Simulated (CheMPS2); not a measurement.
**KI (Potassium Iodide): DMRG/STO-3G**

What is the vertical ionisation energy of KI (Potassium Iodide) at DMRG/STO-3G? 

The results are computed with CheMPS2 1.8.12.

2 further runs of the same task are left out: 2 set aside as unsound or not needed.

**Experimental background.**

The equilibrium K–I distance is 5.7596 a₀ (about 3.0 Å) in a reference compilation [2]; as an equilibrium value, it compares directly with the minimum of a calculated potential curve. Other compiled values are a dipole moment of 10.82 D [3] and an electron affinity of 0.728 ± 0.01 eV [1].

The compiled bond energy is 326 kJ/mol [5]. Spin-orbit coupling lowers the ground level of the free iodine atom by about 0.3 eV, so a calculation that omits it overestimates the energy of dissociation into neutral atoms by about 30 kJ/mol. The enthalpy of formation of the gas from the elements at 298 K is −29.8 kcal/mol, an older compiled value [6].

For dissociation into K⁺ and I⁻, two compiled well depths disagree: 4.601 eV [4] and 0.1622 a.u., or about 4.4 eV [2]. The first is preferable, because the bond energy above, combined with the ionisation energy of potassium and the electron affinity of iodine, leads to about 4.7 eV. The second is an old value, a few percent too low.

Two further values are doubtful. The appearance potential of KI⁺ from the vapour, 8.2 ± 0.3 eV [7], lies about 1 eV above later ionisation energies. The ¹²⁷I quadrupole coupling, 60 MHz in magnitude [8], is an old, rough figure and probably too small.

Sources

[1] a printed reference work, on electron affinities of molecules and radicals
[2] a printed reference work, on semiempirical potential curves for alkali halide diatomics
[3] a printed reference work, on molecular shape, bond polarity and dipole moments
[4] a printed reference work, on ionic bond model for alkali halide molecules
[5] a printed reference work, on melting points, boiling points and bond dissociation energies
[6] a printed reference work, on thermodynamic tables of gaseous halides and elements
[7] a printed reference work, on appearance potentials of alkali halide vapours
[8] a printed reference work, on nuclear quadrupole coupling in diatomic halides

This is context; the session makes no direct comparison.

### 1 The molecule

The species is KI (2 atoms), meant as a singlet with charge 0. SMILES: `[K][I]`. Geometry: the measured bond length.

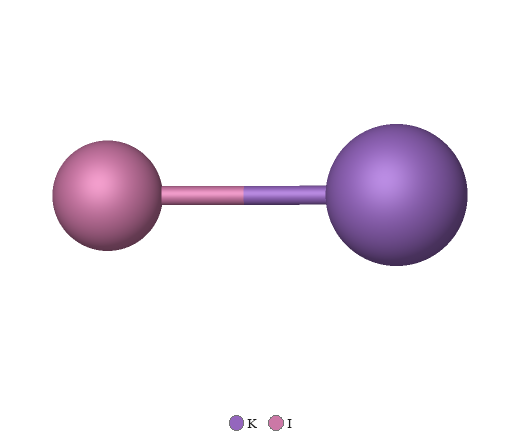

Viewed from a chosen angle; potassium purple, iodine pink.

### 2 A single-point energy at DMRG/STO-3G

Input file prepare.py:

```python
import numpy as np
from pyscf import ao2mo, cc, dft, gto, lo, mcscf, mp, scf
from pyscf.tools import fcidump

mol = gto.M(atom="""
K
I 1 3.047844
""", basis="sto-3g", charge=0, verbose=3, max_memory=2000)
print("basis functions: %d" % (mol.nao))
mf = scf.RHF(mol)
mf.conv_tol = 1e-10
mf.max_cycle = 200
mf.kernel()
if not mf.converged:
    mf = mf.newton().run(mf.mo_coeff, mf.mo_occ)
print("reference energy: %.10f" % (mf.e_tot))
ref = mf
pt = mp.MP2(ref, frozen=23).run()
mycc = cc.CCSD(ref, frozen=23)
mycc.max_cycle = 150
mycc.kernel()
print(f"E(MP2): {pt.e_tot:.10f}")
if mycc.converged:
    print(f"CCSD total energy: {mycc.e_tot:.10f}")
    print("E(CCSD(T)): %.10f" % (mycc.e_tot + mycc.ccsd_t()))
    print(f"T1 diagnostic: {mycc.get_t1_diagnostic():.4f}")
ks = dft.RKS(mol, xc="lda,vwn5").set(conv_tol=1e-9, verbose=3).run()
if ks.converged:
    print(f"E(SVWN5): {ks.e_tot:.8f}")
ks = dft.RKS(mol, xc="b3lyp").set(conv_tol=1e-9, verbose=3).run()
if ks.converged:
    print("E(B3LYP): %.8f" % (ks.e_tot))
ks = dft.RKS(mol, xc="m06l").set(conv_tol=1e-9, verbose=3).run()
if ks.converged:
    print(f"E(M06-L): {ks.e_tot:.8f}")
mo = mf.mo_coeff.copy()
for a, b in ((23, 36), (36, 40)):
    if b - a > 1:
        mo[:, a:b] = lo.Boys(mol, mo[:, a:b]).kernel()
mf.mo_coeff = mo
cas = mcscf.CASCI(mf, 17, 26)
h1, ecore = cas.get_h1eff()
fcidump.from_integrals("FCIDUMP", h1, cas.get_h2eff(), 17, 26, nuc=ecore, ms=0)
```

Input file chemps2.input:

```
FCIDUMP = FCIDUMP
GROUP = 0
MULTIPLICITY = 1
NELECTRONS = 26
IRREP = 0
EXCITATION = 0
SWEEP_STATES = 37, 75, 112, 150, 150
SWEEP_ENERGY_CONV = 1e-05, 1e-05, 1e-05, 1e-05, 1e-07
SWEEP_MAX_SWEEPS = 3, 4, 2, 3, 6
SWEEP_NOISE_PREFAC = 0.5, 0.05, 0.05, 0.005, 0.0
SWEEP_DVDSON_RTOL = 1e-04, 1e-04, 1e-04, 1e-04, 1e-05
NOCC = 0
NACT = 17
NVIR = 0
MOLCAS_FIEDLER = TRUE
PRINT_CORR = TRUE
TMP_FOLDER = .
```

Command:

```console
$ python prepare.py && chemps2 --file=chemps2.input
```

The program printed:

```text
$ python prepare.py
basis functions: 40
converged SCF energy = -7443.85764241442
reference energy: -7443.8576424144
E(RMP2) = -7443.87488907908  E_corr = -0.0172466646669204
E(SCS-RMP2) = -7443.87477703753  E_corr = -0.0171346231165084
E(CCSD) = -7443.877786648563  E_corr = -0.02014423414737746
E(MP2): -7443.8748890791
CCSD total energy: -7443.8777866486
CCSD(T) correction = -0.000775845976710588
E(CCSD(T)): -7443.8785624945
T1 diagnostic: 0.0082
converged SCF energy = -7438.78766454049
E(SVWN5): -7438.78766454
converged SCF energy = -7446.69233194022
E(B3LYP): -7446.69233194
converged SCF energy = -7446.81379357984
E(M06-L): -7446.81379358

$ chemps2 --file=chemps2.input

Running chemps2 version 1.8.12 () with the following options:

   FCIDUMP            = FCIDUMP
   GROUP              = c1
   MULTIPLICITY       = 1
   NELECTRONS         = 26
   IRREP              = A
   EXCITATION         = 0
   SWEEP_STATES       = [ 37 ; 75 ; 112 ; 150 ; 150 ]
   SWEEP_ENERGY_CONV  = [ 1e-05 ; 1e-05 ; 1e-05 ; 1e-05 ; 1e-07 ]
   SWEEP_MAX_SWEEPS   = [ 3 ; 4 ; 2 ; 3 ; 6 ]
   SWEEP_NOISE_PREFAC = [ 0.5 ; 0.05 ; 0.05 ; 0.005 ; 0 ]
   SWEEP_DVDSON_RTOL  = [ 0.0001 ; 0.0001 ; 0.0001 ; 0.0001 ; 1e-05 ]
   NOCC               = [ 0 ]
   NACT               = [ 17 ]
   NVIR               = [ 0 ]
   MOLCAS_2RDM        =
   MOLCAS_3RDM        =
   MOLCAS_F4RDM       =
   MOLCAS_FOCK        =
   MOLCAS_FIEDLER     = TRUE
   MOLCAS_MPS         = FALSE
   MOLCAS_STATE_AVG   = FALSE
   PRINT_CORR         = TRUE
   TMP_FOLDER         = .

CheMPS2::Hamiltonian : Reading FCIDUMP file FCIDUMP
CheMPS2::Hamiltonian : Finished reading FCIDUMP file FCIDUMP
   EdmistonRuedenberg::FiedlerGlobal : Cost function at start = 73.6329634925189
   EdmistonRuedenberg::FiedlerGlobal : Cost function at end   = 28.7216083095624
   EdmistonRuedenberg::FiedlerGlobal : Reordering = [ 3, 4, 2, 1, 0, 10, 11, 12, 9, 13, 16, 14, 15, 8, 5, 6, 7 ].

   CheMPS2: a spin-adapted implementation of DMRG for ab initio quantum chemistry

   Stats: nIt(DAVIDSON) = 13
Energy at sites (15, 16) is -7435.34109697259
   Stats: nIt(DAVIDSON) = 58
Energy at sites (14, 15) is -7438.35598733365
   Stats: nIt(DAVIDSON) = 102
Energy at sites (13, 14) is -7439.51712384445
   Stats: nIt(DAVIDSON) = 186
Energy at sites (12, 13) is -7441.01397262643
   Stats: nIt(DAVIDSON) = 91
Energy at sites (11, 12) is -7442.78622712125
   Stats: nIt(DAVIDSON) = 22
Energy at sites (10, 11) is -7443.65804038996
   Stats: nIt(DAVIDSON) = 8
Energy at sites (9, 10) is -7443.70206305653
   Stats: nIt(DAVIDSON) = 6
Energy at sites (8, 9) is -7443.70257577409
   Stats: nIt(DAVIDSON) = 5
Energy at sites (7, 8) is -7443.702817063
   Stats: nIt(DAVIDSON) = 5
Energy at sites (6, 7) is -7443.70339182978
   Stats: nIt(DAVIDSON) = 4
Energy at sites (5, 6) is -7443.70349133731
   Stats: nIt(DAVIDSON) = 3
Energy at sites (4, 5) is -7443.70358257434
   Stats: nIt(DAVIDSON) = 3
Energy at sites (3, 4) is -7443.70358427633
   Stats: nIt(DAVIDSON) = 1
Energy at sites (2, 3) is -7443.70358427429
   Stats: nIt(DAVIDSON) = 1
Energy at sites (1, 2) is -7443.70358427429
******************************************************************
***  Information on left sweep 0 of instruction 0:
***     Elapsed wall time        = 14.2706 seconds
***     Minimum energy           = -7443.70358427633
***     Maximum discarded weight = 0
******************************************************************
   Stats: nIt(DAVIDSON) = 1
Energy at sites (0, 1) is -7443.70358427429
   Stats: nIt(DAVIDSON) = 1
Energy at sites (1, 2) is -7443.70358427429
   Stats: nIt(DAVIDSON) = 1
Energy at sites (2, 3) is -7443.70358427429
   Stats: nIt(DAVIDSON) = 1
Energy at sites (3, 4) is -7443.70358427429
   Stats: nIt(DAVIDSON) = 2
Energy at sites (4, 5) is -7443.70358455211
   Stats: nIt(DAVIDSON) = 3
Energy at sites (5, 6) is -7443.70358601929
   Stats: nIt(DAVIDSON) = 4
Energy at sites (6, 7) is -7443.70359260244
   Stats: nIt(DAVIDSON) = 6
Energy at sites (7, 8) is -7443.70377272531
   Stats: nIt(DAVIDSON) = 8
Energy at sites (8, 9) is -7443.70485809481
   Stats: nIt(DAVIDSON) = 6
Energy at sites (9, 10) is -7443.70492266187
   Stats: nIt(DAVIDSON) = 3
Energy at sites (10, 11) is -7443.70492649632
   Stats: nIt(DAVIDSON) = 7
Energy at sites (11, 12) is -7443.86978804375
   Stats: nIt(DAVIDSON) = 6
Energy at sites (12, 13) is -7443.87741408622
   Stats: nIt(DAVIDSON) = 3
Energy at sites (13, 14) is -7443.87738967559
   Stats: nIt(DAVIDSON) = 1
[... 4 lines left out ...]
***     Minimum energy           = -7443.87741408622
***     Maximum discarded weight = 5.31849343481857e-06
[... 6 lines left out ...]
***     Minimum energy           = -7443.87820448186
***     Maximum discarded weight = 5.11620639944656e-06
[... 5 lines left out ...]
***     Minimum energy           = -7443.87825981548
***     Maximum discarded weight = 4.53514301373547e-06
[... 6 lines left out ...]
***     Minimum energy           = -7443.87826017824
***     Maximum discarded weight = 4.59793096843729e-06
[... 5 lines left out ...]
***     Minimum energy           = -7443.87826072424
***     Maximum discarded weight = 4.58815518537491e-06
[... 7 lines left out ...]
***     Maximum discarded weight during the last sweep     = 4.58815518537491e-06
[... 5 lines left out ...]
***     Minimum energy           = -7443.87829937733
***     Maximum discarded weight = 2.40501251060405e-08
[... 5 lines left out ...]
***     Minimum energy           = -7443.87858922902
***     Maximum discarded weight = 4.72835569201233e-07
[... 6 lines left out ...]
***     Minimum energy           = -7443.87859965855
***     Maximum discarded weight = 4.7765139759041e-07
[... 5 lines left out ...]
***     Minimum energy           = -7443.87860237415
***     Maximum discarded weight = 5.46928253610157e-07
[... 6 lines left out ...]
***     Minimum energy           = -7443.87860243351
***     Maximum discarded weight = 5.49746687974161e-07
[... 5 lines left out ...]
***     Minimum energy           = -7443.87860290307
***     Maximum discarded weight = 5.71370699760897e-07
[... 7 lines left out ...]
***     Maximum discarded weight during the last sweep     = 5.71370699760897e-07
[... 5 lines left out ...]
***     Minimum energy           = -7443.87860801194
***     Maximum discarded weight = 2.93540044572847e-08
[... 5 lines left out ...]
***     Minimum energy           = -7443.87860906564
***     Maximum discarded weight = 8.04714614932567e-08
[... 7 lines left out ...]
***     Maximum discarded weight during the last sweep     = 8.04714614932567e-08
[... 5 lines left out ...]
***     Minimum energy           = -7443.87860978533
***     Maximum discarded weight = 5.7534068748568e-09
[... 5 lines left out ...]
***     Minimum energy           = -7443.87861022887
***     Maximum discarded weight = 1.29563903423787e-08
[... 7 lines left out ...]
***     Maximum discarded weight during the last sweep     = 1.29563903423787e-08
[... 5 lines left out ...]
***     Minimum energy           = -7443.87861047805
***     Maximum discarded weight = 1.31323450309095e-08
[... 5 lines left out ...]
***     Minimum energy           = -7443.87861054253
***     Maximum discarded weight = 1.57191410916012e-08
[... 6 lines left out ...]
***     Minimum energy           = -7443.87861054253
***     Maximum discarded weight = 1.57251333040167e-08
[... 5 lines left out ...]
***     Minimum energy           = -7443.87861054254
***     Maximum discarded weight = 1.57255098586634e-08
[... 7 lines left out ...]
***     Maximum discarded weight during the last sweep     = 1.57255098586634e-08
[... 18 lines left out ...]
Spin correlation function = 4 * ( < S_i^z S_j^z > - < S_i^z > * < S_j^z > )
Hamiltonian index order is used!

   Columns 1 to 8

    0.000057   -0.000000   -0.000000   -0.000000   -0.000000   -0.000000    0.000000    0.000000
   -0.000000    0.000014   -0.000000    0.000000   -0.000000   -0.000000    0.000000   -0.000000
   -0.000000   -0.000000    0.000013   -0.000000   -0.000000   -0.000000   -0.000000   -0.000000
[... 13 lines of this table left out ...]
    0.000001    0.000000    0.000000    0.000000    0.000000    0.000084    0.000160    0.000160

   Columns 9 to 16

   -0.000000   -0.000026   -0.000003   -0.000003   -0.000002   -0.000024   -0.000000   -0.000000
   -0.000000   -0.000001   -0.000000   -0.000000   -0.000001    0.000000    0.000000   -0.000011
   -0.000000   -0.000001   -0.000000   -0.000001   -0.000000    0.000001   -0.000010    0.000000
[... 13 lines of this table left out ...]
   -0.002408   -0.000808    0.000037    0.000037    0.000037   -0.001799   -0.000254   -0.000254

   Columns 17 to 17

    0.000001
    0.000000
    0.000000
    0.000000
    0.000000
    0.000084
    0.000160
    0.000160
   -0.002408
   -0.000808
    0.000037
    0.000037
    0.000037
   -0.001799
   -0.000254
   -0.000254
    0.005008

--------------------------------------------------------
Spin-flip correlation function = < S_i^+ S_j^- > + < S_i^- S_j^+ >
Hamiltonian index order is used!

   Columns 1 to 8

    0.000057   -0.000000   -0.000000   -0.000000   -0.000000   -0.000000    0.000000    0.000000
   -0.000000    0.000014   -0.000000    0.000000   -0.000000   -0.000000    0.000000   -0.000000
   -0.000000   -0.000000    0.000013   -0.000000   -0.000000   -0.000000   -0.000000   -0.000000
[... 13 lines of this table left out ...]
    0.000001    0.000000    0.000000    0.000000    0.000000    0.000084    0.000160    0.000160

   Columns 9 to 16

   -0.000000   -0.000026   -0.000003   -0.000003   -0.000002   -0.000024   -0.000000   -0.000000
   -0.000000   -0.000001   -0.000000   -0.000000   -0.000001    0.000000    0.000000   -0.000011
   -0.000000   -0.000001   -0.000000   -0.000001   -0.000000    0.000001   -0.000010    0.000000
[... 13 lines of this table left out ...]
   -0.002408   -0.000808    0.000037    0.000037    0.000037   -0.001799   -0.000254   -0.000254

   Columns 17 to 17

    0.000001
    0.000000
    0.000000
    0.000000
    0.000000
    0.000084
    0.000160
    0.000160
   -0.002408
   -0.000808
    0.000037
    0.000037
    0.000037
   -0.001799
   -0.000254
   -0.000254
    0.005008

--------------------------------------------------------
Density correlation function = < n_i n_j > - < n_i > * < n_j >
Hamiltonian index order is used!

   Columns 1 to 8

    0.000058    0.000000    0.000000    0.000000    0.000000    0.000000    0.000001    0.000001
    0.000000    0.000014    0.000000    0.000000    0.000000    0.000000    0.000000    0.000000
    0.000000    0.000000    0.000013    0.000000    0.000000    0.000000    0.000000    0.000000
[... 13 lines of this table left out ...]
   -0.000011   -0.000003   -0.000003   -0.000000   -0.000000   -0.000350   -0.001089   -0.001089

   Columns 9 to 16

    0.000001    0.000028    0.000005    0.000005    0.000005   -0.000082   -0.000005   -0.000005
    0.000000    0.000008    0.000001    0.000001    0.000002   -0.000010   -0.000001   -0.000012
    0.000000    0.000008    0.000001    0.000002    0.000001   -0.000009   -0.000012   -0.000001
[... 13 lines of this table left out ...]
   -0.004650   -0.005141   -0.000478   -0.000478   -0.000478    0.002287    0.001368    0.001368

   Columns 17 to 17

   -0.000011
   -0.000003
   -0.000003
   -0.000000
   -0.000000
   -0.000350
   -0.001089
   -0.001089
   -0.004650
   -0.005141
   -0.000478
   -0.000478
   -0.000478
    0.002287
    0.001368
    0.001368
    0.008748

--------------------------------------------------------
Singlet diradical correlation function = < d_i,up d_j,down > + < d_i,down d_j,up > - < d_i,up > * < d_j,down > - < d_i,down > * < d_j,up >
Hamiltonian index order is used!

   Columns 1 to 8

   -0.000000    0.000000    0.000000    0.000000    0.000000    0.000000    0.000000    0.000000
    0.000000   -0.000000    0.000000    0.000000    0.000000    0.000000    0.000000    0.000000
    0.000000    0.000000   -0.000000    0.000000    0.000000    0.000000    0.000000    0.000000
[... 13 lines of this table left out ...]
    0.000004    0.000001    0.000001    0.000000    0.000000    0.000095    0.000438    0.000438

   Columns 9 to 16

    0.000001    0.000027    0.000004    0.000004    0.000004    0.000025    0.000002    0.000003
    0.000000    0.000005    0.000001    0.000001    0.000002    0.000004    0.000000    0.000011
    0.000000    0.000004    0.000001    0.000001    0.000000    0.000004    0.000011    0.000000
[... 13 lines of this table left out ...]
    0.002478    0.000914    0.000141    0.000141    0.000141    0.002032    0.000787    0.000787

   Columns 17 to 17

    0.000004
    0.000001
    0.000001
    0.000000
    0.000000
    0.000095
    0.000438
    0.000438
    0.002478
    0.000914
    0.000141
    0.000141
    0.000141
    0.002032
    0.000787
    0.000787
   -0.000013

--------------------------------------------------------
Two-orbital mutual information = 0.5 * ( s1(i) + s1(j) - s2(i,j) ) * ( 1 - delta(i,j) )
Hamiltonian index order is used!

   Columns 1 to 8

    0           0.000001    0.000000    0.000000    0.000003    0.000001    0.000001    0.000001
    0.000001    0           0.000000    0.000000    0.000000    0.000000    0.000000    0.000003
    0.000000    0.000000    0           0.000001    0.000000    0.000000    0.000001    0.000001
[... 13 lines of this table left out ...]
    0.000013    0.000005    0.000004    0.000000    0.000000    0.000613    0.001956    0.001956

   Columns 9 to 16

    0.000008    0.000141    0.000066    0.000042    0.000028    0.000213    0.000005    0.000006
    0.000000    0.000017    0.000006    0.000002    0.000017    0.000018    0.000001    0.000037
    0.000000    0.000016    0.000008    0.000020    0.000002    0.000016    0.000037    0.000001
[... 13 lines of this table left out ...]
    0.012169    0.007005    0.000619    0.000620    0.000621    0.006784    0.002372    0.002372

   Columns 17 to 17

    0.000013
    0.000005
    0.000004
    0.000000
    0.000000
    0.000613
    0.001956
    0.001956
    0.012169
    0.007005
    0.000619
    0.000620
    0.000621
    0.006784
    0.002372
    0.002372
    0

--------------------------------------------------------
```

It took 52 s on 1 thread of Arm Neoverse V1, shared host; peak memory 0.22 GiB.

(Continued in part 2 of 2.)
